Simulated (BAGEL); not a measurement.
# A workflow on F2OS (SMILES O=S(F)F)

Wanted: a single-point energy (HF/6-31G), then a single-point energy (CASPT2(2,2)/6-31G) of F2OS. 

The results are computed with BAGEL 1.2.2.

**Experimental background.**

Rotational spectroscopy of the gas gives, in the A-reduction, $A = 8614.8$ MHz, $B = 8356.95$ MHz and $C = 4952.94$ MHz, as compiled in a reference work [4]. These constants include vibrational averaging, which usually leaves them a few tenths of a percent below those of the static equilibrium structure. That difference far exceeds the last digits quoted, so a calculation without vibrational corrections should not be judged by them.

The molecule is pyramidal, with sulfur at the apex. Compiled bond lengths are $141.2$ pm for S–O [1] and $1.585 \pm 0.005$ Å for S–F [2]. The F–S–O angle is $106.8^\circ$ [1] and the F–S–F angle $92.8 \pm 1^\circ$ [2]. A rigid molecule built from these four values, with the most abundant isotopes, reproduces the three rotational constants to roughly $0.1\,\%$. This shows that the figures are mutually consistent, but not that they are independent.

The total dipole moment is $1.63$ D, also a compiled value [3]. By symmetry it lies in the mirror plane that contains the S–O bond.

The F 1s binding energy depends most on an outside calibration. Gas-phase photoelectron spectroscopy with Mg K$\alpha$ radiation puts it at $693.6$ eV, on a scale where F 1s of CHF$_3$ lies at $694.4$ eV [5]. Any revision of that reference moves the value equally. A Hartree–Fock orbital energy omits the relaxation around the core hole and so overestimates the binding energy.

Sources

[1] a printed reference work, on bond angles and electron pair repulsion in molecules
[2] a printed reference work, on bond lengths and angles of inorganic molecules
[3] a printed reference work, on dielectric and dipole properties of inorganic substances
[4] a printed reference work, on rotational and centrifugal distortion constants of asymmetric rotors
[5] a printed reference work, on fluorine core-level binding energies from photoelectron spectroscopy

This is context; the session makes no direct comparison.

## Step 1: The structure to begin with

F2OS has 4 atoms, charge 0, and is taken as a singlet. SMILES: `O=S(F)F`. The shape is that of a PBE0-D4/def2-TZVP optimisation.

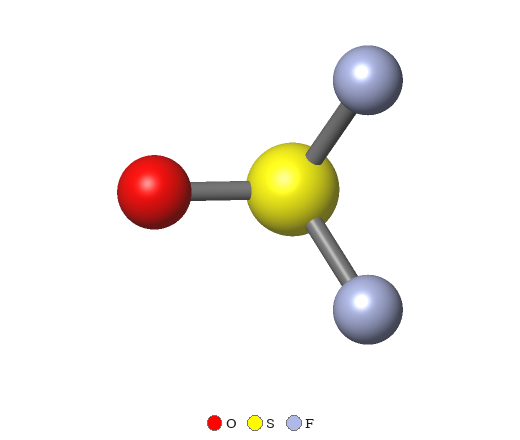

The structure, seen from a chosen angle (oxygen red, sulfur yellow, fluorine light blue).

## Step 2: The energy at HF/6-31G (density fitting with svp-jkfit) (run 1)

hf.json reads:

```json
{ "bagel": [

{
  "title": "molecule",
  "basis": "6-31g",
  "df_basis": "svp-jkfit",
  "angstrom": false,
  "geometry": [
    { "atom": "O", "xyz": [     1.91471019,     0.18228865,    -2.03215478 ] },
    { "atom": "S", "xyz": [    -0.25416438,    -0.87890217,    -0.46737651 ] },
    { "atom": "F", "xyz": [    -2.35003506,     1.49020212,    -0.03018837 ] },
    { "atom": "F", "xyz": [     0.64491628,    -0.76096814,     2.59432941 ] }
  ]
},

{
  "title": "hf"
},

{
  "title": "print",
  "file": "orbitals.molden",
  "orbitals": true
}

]}
```

Started as:

```bash
$ BAGEL_NUM_THREADS=1 BAGEL hf.json > hf.out
```

What it wrote:

```text
* using 1 threads per process

  ===============================================================
  ===============================================================

  *** Geometry ***

  { "atom" : "O", "xyz" : [      1.914710,      0.182289,     -2.032155 ] },
  { "atom" : "S", "xyz" : [     -0.254164,     -0.878902,     -0.467377 ] },
  { "atom" : "F", "xyz" : [     -2.350035,      1.490202,     -0.030188 ] },
  { "atom" : "F", "xyz" : [      0.644916,     -0.760968,      2.594329 ] },

  Number of auxiliary basis functions:      359

  Since a DF basis is specified, we compute 2- and 3-index integrals:
    o Being stored without compression. Storage requirement is 0.005 GB

  Number of basis functions:       40
  Number of electrons      :       42

    * METHOD: MOLECULE                             0.11

  *** RHF ***

  === Nuclear Repulsion ===
   181.8372811832

      * DIIS with orbital gradients will be used.

  === RHF iteration (6-31g) ===
      0       -670.58259039          0.04468922           0.02
      1       -670.71216936          0.03882049           0.02
      2       -670.94096132          0.00601808           0.02
      3       -670.94720773          0.00166115           0.02
      4       -670.94936301          0.00057505           0.03
      5       -670.94964480          0.00014448           0.02
      6       -670.94965664          0.00003689           0.02
      7       -670.94965746          0.00001568           0.02
      8       -670.94965760          0.00000705           0.02
      9       -670.94965762          0.00000193           0.02
     10       -670.94965762          0.00000117           0.02
     11       -670.94965762          0.00000052           0.02
     12       -670.94965762          0.00000019           0.02
     13       -670.94965762          0.00000006           0.02
     14       -670.94965762          0.00000002           0.03
     15       -670.94965762          0.00000001           0.02
     16       -670.94965762          0.00000001           0.02
    * SCF iteration converged.

    * Permanent dipole moment:
           (    0.642339,     1.081194,     0.194342) a.u.

    * METHOD: HF                                   0.46

    * METHOD: PRINT                                0.01

  ===============================================================
```

Wall time 0.85 s (1 thread of Intel Xeon Platinum 8488C (Sapphire Rapids), shared host); peak memory 0.23 GiB.

## Step 3: The energy at CASPT2(2,2)/6-31G (density fitting with svp-jkfit, 2 states averaged) (run 2)

input.json reads:

```json
{ "bagel": [

{
  "title": "molecule",
  "basis": "6-31g",
  "df_basis": "svp-jkfit",
  "angstrom": false,
  "geometry": [
    { "atom": "O", "xyz": [  1.91471019,  0.18228865, -2.03215478 ] },
    { "atom": "S", "xyz": [ -0.25416438, -0.87890217, -0.46737651 ] },
    { "atom": "F", "xyz": [ -2.35003506,  1.49020212, -0.03018837 ] },
    { "atom": "F", "xyz": [  0.64491628, -0.76096814,  2.59432941 ] }
  ]
},
{ "title": "hf" },
{ "title": "casscf", "nstate": 2, "nact": 2, "nclosed": 20, "active": [9, 23], "maxiter": 200, "natocc": true },
{ "title": "print", "file": "orbitals.molden", "orbitals": true },
{ "title": "smith", "method": "caspt2", "ms": true, "xms": true, "sssr": true, "shift": 0.2, "ncore": 8 }

]}
```

Started as:

```bash
$ BAGEL_NUM_THREADS=1 BAGEL input.json > input.out
```

What it wrote:

```text
* using 1 threads per process

  ===============================================================
  ===============================================================

  *** Geometry ***

  { "atom" : "O", "xyz" : [      1.914710,      0.182289,     -2.032155 ] },
  { "atom" : "S", "xyz" : [     -0.254164,     -0.878902,     -0.467377 ] },
  { "atom" : "F", "xyz" : [     -2.350035,      1.490202,     -0.030188 ] },
  { "atom" : "F", "xyz" : [      0.644916,     -0.760968,      2.594329 ] },

  Number of auxiliary basis functions:      359

  Since a DF basis is specified, we compute 2- and 3-index integrals:
    o Being stored without compression. Storage requirement is 0.005 GB

  Number of basis functions:       40
  Number of electrons      :       42

    * METHOD: MOLECULE                             0.17

  *** RHF ***

  === Nuclear Repulsion ===
   181.8372811832

      * DIIS with orbital gradients will be used.

  === RHF iteration (6-31g) ===
      0       -670.58259039          0.04468922           0.02
      1       -670.71216936          0.03882049           0.03
      2       -670.94096132          0.00601808           0.03
[... 13 lines of this table left out ...]
     16       -670.94965762          0.00000001           0.03
    * SCF iteration converged.

    * Permanent dipole moment:
[... 27 lines left out ...]
    * Second-order optimization converged. *
[... 12 lines left out ...]
     * ci vector, state   0, <S^2> = 0.0000
[... 2 lines left out ...]
     * ci vector, state   1, <S^2> = 0.0000
[... 22 lines left out ...]
  ++ Extended multi-state CASPT2 (XMS-CASPT2) rotation matrix ++

                         0                   1
     0       -0.9998991890       -0.0141990049
     1        0.0141990049       -0.9998991890

  ++ Reference energies in XMS basis ++

                         0                   1
     0     -670.9421169089       -0.0196897595
     1       -0.0196897595     -669.5558363432

    * Calculating and saving rdm4f

    * Zeroth order energy : state  0       -3.1660494748
    * Zeroth order energy : state  1       -1.5965194986

    * CASPT2 iteration is performed using redundant basis

      ---- iteration ----

        0    -0.46400282     0.00179252      0.02
        1    -0.46405758     0.00003910      0.02
        2    -0.46405763     0.00000109      0.02
[... 51 lines of this table left out ...]
       49    -0.60280935     0.00197614      0.02

      -------------------
      *** Convergence not reached ***

    * CASPT2 energy : state  0     -671.4371321633
        w/o shift correction       -671.4061745350
        reference weight              0.8659597065

    * CASPT2 energy : state  1     -669.5685407378
        w/o shift correction       -670.1586456967
        reference weight              0.9774857565

    * MS-CASPT2 Heff
           -671.4371321633       -0.0224132688
             -0.0224132688     -669.5685407378

    * MS-CASPT2 rotation matrix
             -0.9999280916        0.0119921527
             -0.0119921527       -0.9999280916

    * XMS-CASPT2 rotation matrix
              0.9999975645        0.0022070401
             -0.0022070401        0.9999975645

    * MS-CASPT2 energy : state  0     -671.4374009660
    * MS-CASPT2 energy : state  1     -669.5682719351

    * METHOD: SMITH                                1.03

  ===============================================================
```

Wall time 2.7 s (1 thread of Intel Xeon Platinum 8488C (Sapphire Rapids), shared host); peak memory 0.23 GiB.

The iterations ended before the threshold was met.

## Step 4: Results

```
                      quantity                      value
 run 1, HF/6-31G: total energy              -670.94966 Eh
run 1, HF/6-31G: dipole moment                     3.23 D
  run 1, HF/6-31G: HOMO energy                  -13.97 eV
  run 1, HF/6-31G: LUMO energy                    0.75 eV
run 1, HF/6-31G: HOMO–LUMO gap                   14.73 eV
      run 2, CASPT2(2,2)/6-31G  no result (not converged)
```

1 of the 2 runs gave no usable result.
